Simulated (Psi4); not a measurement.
# KF (SMILES [F][K]), run twice

Aim: energy and forces of KF at REMP2/aug-pcseg-1 (density fitting, density fitting for correlation).

The calculation is run with Psi4 1.11.

2 further runs of the same task are left out: 2 set aside as unsound or not needed.

**Experimental background.**

Gaseous potassium fluoride: measured values for comparison with calculation

These values describe the free diatomic molecule KF, not the rock-salt solid, and all come from reference works.

The equilibrium bond length is 217.2 pm [3]. As an Re value, it can be set directly against the minimum of a computed potential curve.

The electric dipole moment is given as 28.68 × 10⁻³⁰ C m [3] and as 8.60 D [4]. The two are the same to the precision quoted, and they test how well a calculation describes charge transfer and polarisation of the ions.

The stretching frequency is 426.0 cm⁻¹ [3]. The source calls it a fundamental, but it is probably the harmonic constant ωe, which is the value to set against a harmonic calculation. The fundamental of this molecule lies lower than ωe by roughly 5 cm⁻¹.

For dissociation into neutral gaseous atoms, the bond energy at 298 K is 118.1 kcal/mol [1], a figure also given simply as the K–F bond energy [2]. A De of 490 kJ/mol, again to neutral atoms, lies about 4 kJ/mol lower after conversion [3]. A computed energy for separation into K⁺ and F⁻ is a different quantity.

The enthalpy of formation of the gas from the elements at 298.15 K is −77.2 kcal/mol [5]. This is an old compiled value, better suited to a consistency check than to a fine test of a thermochemical method.

Sources

[1] a printed reference work, on bond dissociation energies of gaseous molecules
[2] a printed reference work, on lone pairs, electronegativity and diatomic bond energies
[3] a printed reference work, on ionic bonding in gas-phase alkali halide molecules
[4] a printed reference work, on bond lengths and dipole moments of small molecules
[5] a printed reference work, on thermodynamic tables of gaseous halides and elements

This is context; the session makes no direct comparison.

### 1 The system as given

KF has 2 atoms, charge 0, and is taken as a singlet. As SMILES, `[F][K]`. Geometry: relaxed at PBE0-D4/def2-TZVP.

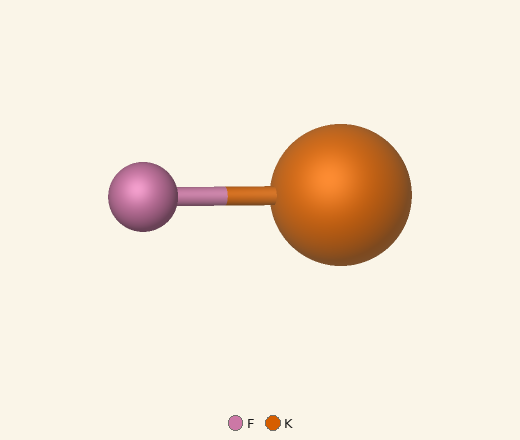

Viewed from a chosen angle; fluorine pink, potassium orange.

### 2 The input as first written

input.dat reads:

```
memory 1600 mb

molecule {
  1 1
  F      1.78786989    -0.68483675     0.88892717
  K     -1.73212297     0.57107523    -0.88117929
  units au
}

set {
  basis aug-pcseg-1
  reference rhf
  cc_type df
  scf_type df
}

gradient("remp2")
```

Started as:

```sh
$ psi4 input.dat output.dat -n 1
```

output.dat:

```text
Psi4 1.11 release

qcelemental.exceptions.ValidationError: Inconsistent or unspecified chg/mult: sys chg: None, frag chg: [1.0], sys mult: None, frag mult: [1]

Printing out the relevant lines from the Psithon --> Python processed input file:
    from psi4.driver.wrapper_database import database, db, DB_RGT, DB_RXN
    from psi4.driver.wrapper_autofrag import auto_fragments
    psi4_io = core.IOManager.shared_object()
    core.set_memory_bytes(1600000000)

--> geometry("""
      1 1
      F      1.78786989    -0.68483675     0.88892717
      K     -1.73212297     0.57107523    -0.88117929
      units au
    """)

!----------------------------------------------------------------------------------!
!                                                                                  !
!  Inconsistent or unspecified chg/mult: sys chg: None, frag chg: [1.0], sys mult: !
!     None, frag mult: [1]                                                         !
!                                                                                  !
!----------------------------------------------------------------------------------!

    Psi4 run time: 0:00:00.00
```

Run time: 0.54 s. Hardware: 1 thread of AMD EPYC 9R45 (Zen 5), shared host; peak memory 0.13 GiB.

### 3 What went wrong

The input was rejected.

The telling line is `qcelemental.exceptions.ValidationError: Inconsistent or unspecified chg/mult: sys chg: None, frag chg: [1.0], sys mult: None, frag mult: [1]`. What is wrong: charge and multiplicity as typed don't fit the electron count or the species meant. To mend it: charge 0 in place of 1. That is the species meant; for the charge typed, the multiplicity would have to change.

### 4 Second attempt

fk.inp reads:

```
memory 1600 MB

molecule system {
  0 1
  F      1.78786989    -0.68483675     0.88892717
  K     -1.73212297     0.57107523    -0.88117929
  units au
}

set globals {
  basis     aug-pcseg-1
  reference rhf
  cc_type   df
  scf_type  df
}

energy_value, wavefunction = gradient('remp2', return_wfn=True)
print_variables()
```

Started as:

```sh
$ psi4 -i fk.inp -o fk.out -n 1
```

fk.out:

```text
[...]
  Running in c2v symmetry.
[...]
  Nuclear repulsion =   41.351007891155682
[...]
  Multiplicity = 1
[...]
  Nalpha       = 14
  Nbeta        = 14
[...]
    Number of basis functions: 56
[...]
   @DF-RHF iter   1:  -698.41763125964292   -6.43879e-01   1.68002e-02 ADIIS/DIIS
[...]
	DF-MP2 Total Energy (a.u.)         :  -698.87516610955197
[...]
	DF-MP2 Total Energy (a.u.)         :  -698.87515885332289
[...]
   @DF-RHF iter  13:  -698.53016703363915    6.82121e-13   2.07765e-11 DIIS
[...]
    Orbital Energies [Eh]
    ---------------------
    Doubly Occupied:
       1A1  -133.450453     2A1   -26.039153     3A1   -14.418114
       1B2   -11.464245     1B1   -11.464245     4A1   -11.464168
       5A1    -1.700637     6A1    -1.324212     2B1    -0.919881
       2B2    -0.919881     7A1    -0.910011     8A1    -0.422425
       3B1    -0.416997     3B2    -0.416997
[...]
  @DF-RHF Final Energy:  -698.53016703363915
   => Energetics <=
    Nuclear Repulsion Energy =             41.3370222431781045
    One-Electron Energy =               -1049.0715386524693713
    Two-Electron Energy =                 309.2043493756521002
    Total Energy =                       -698.5301670336391453
[...]
 Multipole Moments:
 ------------------------------------------------------------------------------------
     Multipole            Electronic (a.u.)      Nuclear  (a.u.)        Total (a.u.)
 ------------------------------------------------------------------------------------
 L = 1.  Multiply by 2.5417464519 to convert [e a0] to [Debye]
 Dipole X            :          0.0000000            0.0000000            0.0000000
 Dipole Y            :          0.0000000           -0.0000000           -0.0000000
 Dipole Z            :         -2.7907892           -0.7348420           -3.5256313
 Magnitude           :                                                    3.5256313
[...]
	DF-MP2 Total Energy (a.u.)         :  -698.87517317764480
[...]
```

It took 6 s on 1 thread of AMD EPYC 9R45 (Zen 5), shared host; peak memory 0.25 GiB.

### 5 Summary of results

Level: REMP2/aug-pcseg-1 (density fitting, density fitting for correlation).

| quantity | value |
| --- | --- |
| total energy | -698.88322 Eh |
| correlation energy | -353.1 mEh |
| largest force on an atom | 0.225 eV/Å |
